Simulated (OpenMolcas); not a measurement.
# P2 (diphosphorus): a chain of runs

Wanted: a single-point energy (UHF/STO-3G), then a single-point energy (CASSCF(6,6)/STO-3G), then the energy (CASPT2(6,6)/STO-3G), then a single-point energy (SC-NEVPT2(6,6)/STO-3G) of P2 (diphosphorus). 

The calculation is run with OpenMolcas 26.06.

4 further runs of the same task are left out: 3 that didn't finish, 1 set aside as unsound or not needed.

**What is known from experiment.**

Diphosphorus, P₂: measured properties of the free molecule

All the values here are for P₂ in the gas and are taken from reference works.

Spectroscopy gives the geometry and the vibration of the molecule in its electronic ground state, X ¹Σg⁺. Ultraviolet spectroscopy puts the equilibrium P–P distance at 1.8931 Å [8]. Other compiled equilibrium distances are 1.8939 Å [5] and 1.89 Å [7], so the two more closely quoted lengths differ by 0.0008 Å. The harmonic vibrational constant ωₑ is given as 780.89 cm⁻¹ [5] and 780.8 cm⁻¹ [7]. Both are harmonic constants, to be compared with a calculated harmonic frequency; the observed fundamental lies a few cm⁻¹ lower because the bond is anharmonic.

Ionisation of the neutral molecule requires 10.53 eV [9] or 10.56 eV [7], a difference of 0.03 eV.

For dissociation into two phosphorus atoms, the energy D₀ of the ground state is 5.031 eV [5]. A second compilation gives a dissociation energy of 5.03 eV [6], and a third gives a P–P bond energy of 117 kcal/mol [4], or about 5.1 eV. D₀ is counted from the lowest vibrational level, so the well depth from a static calculation has to be reduced by the zero-point energy, about 0.05 eV, before the two are compared.

Thermochemical data give the enthalpy of formation of the gas from white phosphorus. The compiled values are 144.0 ± 2 kJ/mol at 298.15 K [3] and 143.65 ± 2.1 kJ/mol [1], which agree well within their uncertainties. An older value, 33.82 kcal/mol at 298.15 K [2], is lower by roughly 2 kJ/mol. White phosphorus is not the most stable form of the element, and a calculation that takes black phosphorus as its reference should give a larger enthalpy of formation.

Sources

[1] a printed reference work, on standard thermodynamic properties of minerals and elements
[2] a printed reference work, on heats and free energies of formation of compounds
[3] a printed reference work, on standard thermochemical values of elements and compounds
[4] a printed reference work, on lone pairs, electronegativity and diatomic bond energies
[5] a printed reference work, on spectroscopic constants of diatomic molecules
[6] a printed reference work, on electron affinities and diatomic molecule dissociation energies
[7] a printed reference work, on atomic polarizabilities and spectroscopic constants of diatomic molecules
[8] a printed reference work, on gas-phase molecular structures of inorganic molecules
[9] a printed reference work, on ionic radii, ionisation potentials and electron affinities

This is context; the session makes no direct comparison.

## Step 1: Starting point

The species is P2 (2 atoms), meant as a singlet with charge 0. As SMILES, `P#P`. The P1–P2 distance was set to 3.787 Å, away from the relaxed value.

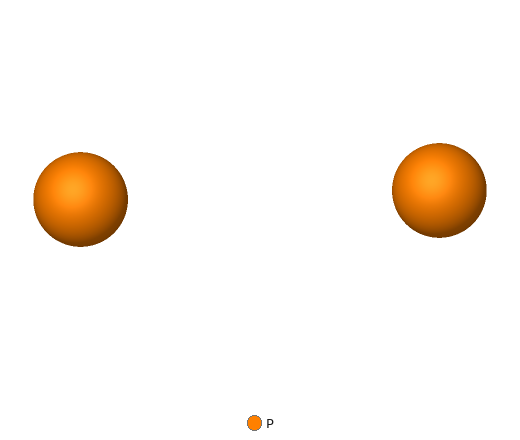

The structure, seen from a chosen angle (phosphorus orange).

## Step 2: A single-point energy at UHF/STO-3G (run 1)

Input file step1.inp:

```
&gateway
 baslib = $CurrDir
 coord
 2
 angstrom
 P        0.000000       0.000000      -1.893400
 P        0.000000       0.000000       1.893400
 basis = STO-3G
 group = NoSym

&seward

&scf
 uhf
 scramble = 0.25
 prorbitals = 1 1
```

The basis set STO-3G is read from a file made from the Basis Set Exchange's data (not shown).

The run is started by

```bash
$ export MOLCAS_MEM=1860
$ pymolcas step1.inp > step1.log
```

Standard output:

```text
--- Start Module: gateway ---
[...]
--- Stop Module: gateway /rc=_RC_ALL_IS_WELL_ ---
--- Start Module: seward ---
[...]
      Basis functions           18
--- Stop Module: seward /rc=_RC_ALL_IS_WELL_ ---
--- Start Module: scf ---
[...]
       Convergence after  15 Iterations
[...]
::    Total SCF energy                               -673.7380413379
[...]
      Total spin, S                                     1.3008584265
[...]
      Total electronic charge=   30.000000
      Total            charge=   -0.000000
[...]
      Dipole Moment (debye):
      Origin of the operator (angstrom)=    0.0000    0.0000    0.0000
                   X=  9.3743E-09               Y=  2.9665E-09               Z=  1.0693E-06           Total=  1.0693E-06
      Quadrupole Moment (debye*angstrom):
[...]
--- Stop Module: scf /rc=_RC_ALL_IS_WELL_ ---
[...]
```

Run time: 1.5 s. Hardware: 1 thread of Arm Neoverse V2, shared host; peak memory 0.37 GiB.

## Step 3: A single-point energy at CASSCF(6,6)/STO-3G (run 2)

Input file step2.inp:

```
* P2 CASSCF
&gateway
baslib
$CurrDir
coord
2
angstrom
P        0.000000       0.000000      -1.893400
P        0.000000       0.000000       1.893400
basis
STO-3G
group
NoSym
&seward
&rasscf
fileorb
$CurrDir/step1.UnaOrb
spin
1
nactel
6 0 0
inactive
12
ras2
6
orblisting
Nothing
```

The basis set STO-3G is read from a file made from the Basis Set Exchange's data (not shown).

The run is started by

```bash
$ export MOLCAS_MEM=1860
$ pymolcas step2.inp > step2.log
```

Standard output:

```text
--- Start Module: gateway ---
[...]
--- Stop Module: gateway /rc=_RC_ALL_IS_WELL_ ---
--- Start Module: seward ---
[...]
      Basis functions           18
--- Stop Module: seward /rc=_RC_ALL_IS_WELL_ ---
--- Start Module: rasscf ---
[...]
      Number of active orbitals                  6
[...]
      Spin quantum number                      0.0
[...]
      Active orbitals                            6
[...]
      Number of CSFs                           175
[...]
      Number of root(s) required                 1
[...]
      Convergence after  7 iterations
[...]
      printout of CI-coefficients larger than  0.05 for root  1
      energy=    -673.738474
      conf/sym  111111     Coeff  Weight
             1  222000   0.27696 0.07671
            11  220200  -0.27118 0.07354
            18  2udud0   0.27116 0.07353
            26  u2du0d   0.24945 0.06223
            31  202020  -0.27118 0.07354
            39  ud20ud  -0.24945 0.06223
[...]
      Natural orbitals and occupation numbers for root  1
      sym 1:   1.109553   1.012852   1.012852   0.987148   0.987148   0.890447
      ************************************************************************************************************************
      *                                                    Final results                                                     *
[...]
::    RASSCF root number  1 Total energy:   -673.73847398
[...]
      Total electronic charge=   30.000000
      Total            charge=   -0.000000
[...]
      Dipole Moment (debye):
      Origin of the operator (angstrom)=    0.0000    0.0000    0.0000
                   X=  9.7370E-09               Y=  3.1468E-09               Z=  1.5348E-06           Total=  1.5348E-06
      Quadrupole Moment (debye*angstrom):
[...]
--- Stop Module: rasscf /rc=_RC_ALL_IS_WELL_ ---
[...]
```

Wall time 1.4 s (1 thread of Arm Neoverse V2, shared host); peak memory 0.37 GiB.

## Step 4: The energy at CASPT2(6,6)/STO-3G (run 3)

Input file step3.inp:

```
>>> EXPORT MOLCAS_PRINT=2

&gateway
  baslib=$CurrDir
  coord
  2
  angstrom
  P        0.000000       0.000000      -1.893400
  P        0.000000       0.000000       1.893400
  basis=STO-3G
  group=NoSym

&seward

&rasscf
  fileorb=$CurrDir/step2.RasOrb
  spin=1
  nactel=6 0 0
  inactive=12
  ras2=6
  orblisting=Nothing

&caspt2
  imaginary=0.1
  frozen=10
```

The basis set STO-3G is read from a file made from the Basis Set Exchange's data (not shown).

The run is started by

```bash
$ export MOLCAS_MEM=1860
$ pymolcas step3.inp > step3.log
```

Standard output:

```text
--- Start Module: gateway ---
[...]
--- Stop Module: gateway /rc=_RC_ALL_IS_WELL_ ---
[...]
      Basis functions           18
[...]
--- Start Module: rasscf ---
[...]
      Number of active orbitals                  6
[...]
      Spin quantum number                      0.0
[...]
      Active orbitals                            6
[...]
      Number of CSFs                           175
[...]
      Number of root(s) required                 1
[...]
      Convergence after  4 iterations
[...]
      printout of CI-coefficients larger than  0.05 for root  1
      energy=    -673.738474
      conf/sym  111111     Coeff  Weight
             1  222000   0.27696 0.07671
            11  220200  -0.27118 0.07354
            18  2udud0   0.27116 0.07353
            26  u2du0d   0.24945 0.06223
            31  202020  -0.27118 0.07354
            39  ud20ud  -0.24945 0.06223
[...]
      Natural orbitals and occupation numbers for root  1
      sym 1:   1.109553   1.012852   1.012852   0.987148   0.987148   0.890447
      ************************************************************************************************************************
      *                                                    Final results                                                     *
[...]
::    RASSCF root number  1 Total energy:   -673.73847398
[...]
      Total electronic charge=   30.000000
      Total            charge=   -0.000000
[...]
      Dipole Moment (debye):
      Origin of the operator (angstrom)=    0.0000    0.0000    0.0000
                   X=  9.7370E-09               Y=  3.1468E-09               Z=  1.5348E-06           Total=  1.5348E-06
      Quadrupole Moment (debye*angstrom):
[...]
--- Stop Module: rasscf /rc=_RC_ALL_IS_WELL_ ---
--- Start Module: caspt2 ---
[...]
 ###    WARNING: User changed nr of frozen orbitals.                         ###
 ###############################################################################
[...]
      E2 (Variational):          -0.0000963424
      Total energy:            -673.7385703208
[...]
      Reference weight:           0.99993
[...]
::    CASPT2 Root  1     Total energy:   -673.73857032
[...]
--- Stop Module: caspt2 /rc=_RC_ALL_IS_WELL_ ---
[...]
```

It took 1.4 s on 1 thread of Arm Neoverse V2, shared host; peak memory 0.37 GiB.

## Step 5: The energy at SC-NEVPT2(6,6)/STO-3G (run 4)

Input file step4.input:

```
* P2 NEVPT2

&GATEWAY
 BasLib=$CurrDir
 Coord
 2
 angstrom
 P        0.000000       0.000000      -1.893400
 P        0.000000       0.000000       1.893400
 Basis=STO-3G
 Group=NoSym

&SEWARD

&RASSCF
 FileOrb=$CurrDir/step2.RasOrb
 Spin=1
 Nactel=6 0 0
 Inactive=12
 Ras2=6
 OrbListing=Nothing

&CASPT2
 SC-NEVPT2
 Frozen=10
```

The basis set STO-3G is read from a file made from the Basis Set Exchange's data (not shown).

The run is started by

```bash
$ export MOLCAS_MEM=1860
$ pymolcas step4.input > step4.log
```

Standard output:

```text
--- Start Module: gateway ---
[...]
--- Stop Module: gateway /rc=_RC_ALL_IS_WELL_ ---
[...]
      Basis functions           18
[...]
--- Start Module: rasscf ---
[...]
      Number of active orbitals                  6
[...]
      Spin quantum number                      0.0
[...]
      Active orbitals                            6
[...]
      Number of CSFs                           175
[...]
      Number of root(s) required                 1
[...]
      Convergence after  4 iterations
[...]
      printout of CI-coefficients larger than  0.05 for root  1
      energy=    -673.738474
      conf/sym  111111     Coeff  Weight
             1  222000   0.27696 0.07671
            11  220200  -0.27118 0.07354
            18  2udud0   0.27116 0.07353
            26  u2du0d   0.24945 0.06223
            31  202020  -0.27118 0.07354
            39  ud20ud  -0.24945 0.06223
[...]
      Natural orbitals and occupation numbers for root  1
      sym 1:   1.109553   1.012852   1.012852   0.987148   0.987148   0.890447
      ************************************************************************************************************************
      *                                                    Final results                                                     *
[...]
::    RASSCF root number  1 Total energy:   -673.73847398
[...]
      Total electronic charge=   30.000000
      Total            charge=   -0.000000
[...]
      Dipole Moment (debye):
      Origin of the operator (angstrom)=    0.0000    0.0000    0.0000
                   X=  9.7370E-09               Y=  3.1468E-09               Z=  1.5348E-06           Total=  1.5348E-06
      Quadrupole Moment (debye*angstrom):
[...]
--- Stop Module: rasscf /rc=_RC_ALL_IS_WELL_ ---
--- Start Module: caspt2 ---
[...]
 ###    WARNING: User changed nr of frozen orbitals.                         ###
 ###############################################################################
[...]
      E2 (Variational):          -0.0000685808
[...]
      E2 (Variational):          -0.0000685774
      Total energy:            -673.7385425558
[...]
      Reference weight:           0.99996
[...]
::    SC-NEVPT2 Root  1     Total energy:   -673.73854256
[...]
--- Stop Module: caspt2 /rc=_RC_ALL_IS_WELL_ ---
[...]
```

Run time: 1.5 s. Hardware: 1 thread of Arm Neoverse V2, shared host; peak memory 0.37 GiB.

## Step 6: Summary of results

| quantity | value |
| --- | --- |
| run 1, UHF/STO-3G: total energy | -673.73804 Eh |
| run 1, UHF/STO-3G: dipole moment | 0.00 D |
| run 1, UHF/STO-3G: HOMO energy | -6.63 eV |
| run 1, UHF/STO-3G: LUMO energy | 9.10 eV |
| run 1, UHF/STO-3G: HOMO–LUMO gap | 15.74 eV |
| run 1, UHF/STO-3G: ⟨S²⟩ | 2.993 |
| run 2, CASSCF(6,6)/STO-3G: total energy | -673.73847 Eh |
| run 2, CASSCF(6,6)/STO-3G: dipole moment (CASSCF density) | 0.00 D |
| run 3, CASPT2(6,6)/STO-3G: total energy | -673.73857 Eh |
| run 3, CASPT2(6,6)/STO-3G: dipole moment (CASSCF density) | 0.00 D |
| run 4, SC-NEVPT2(6,6)/STO-3G: total energy | -673.73854 Eh |
| run 4, SC-NEVPT2(6,6)/STO-3G: dipole moment (CASSCF density) | 0.00 D |

What this shows: ⟨S²⟩ (run 1, UHF/STO-3G) is 2.99 where a pure singlet has 0.00: the reference is spin-contaminated.
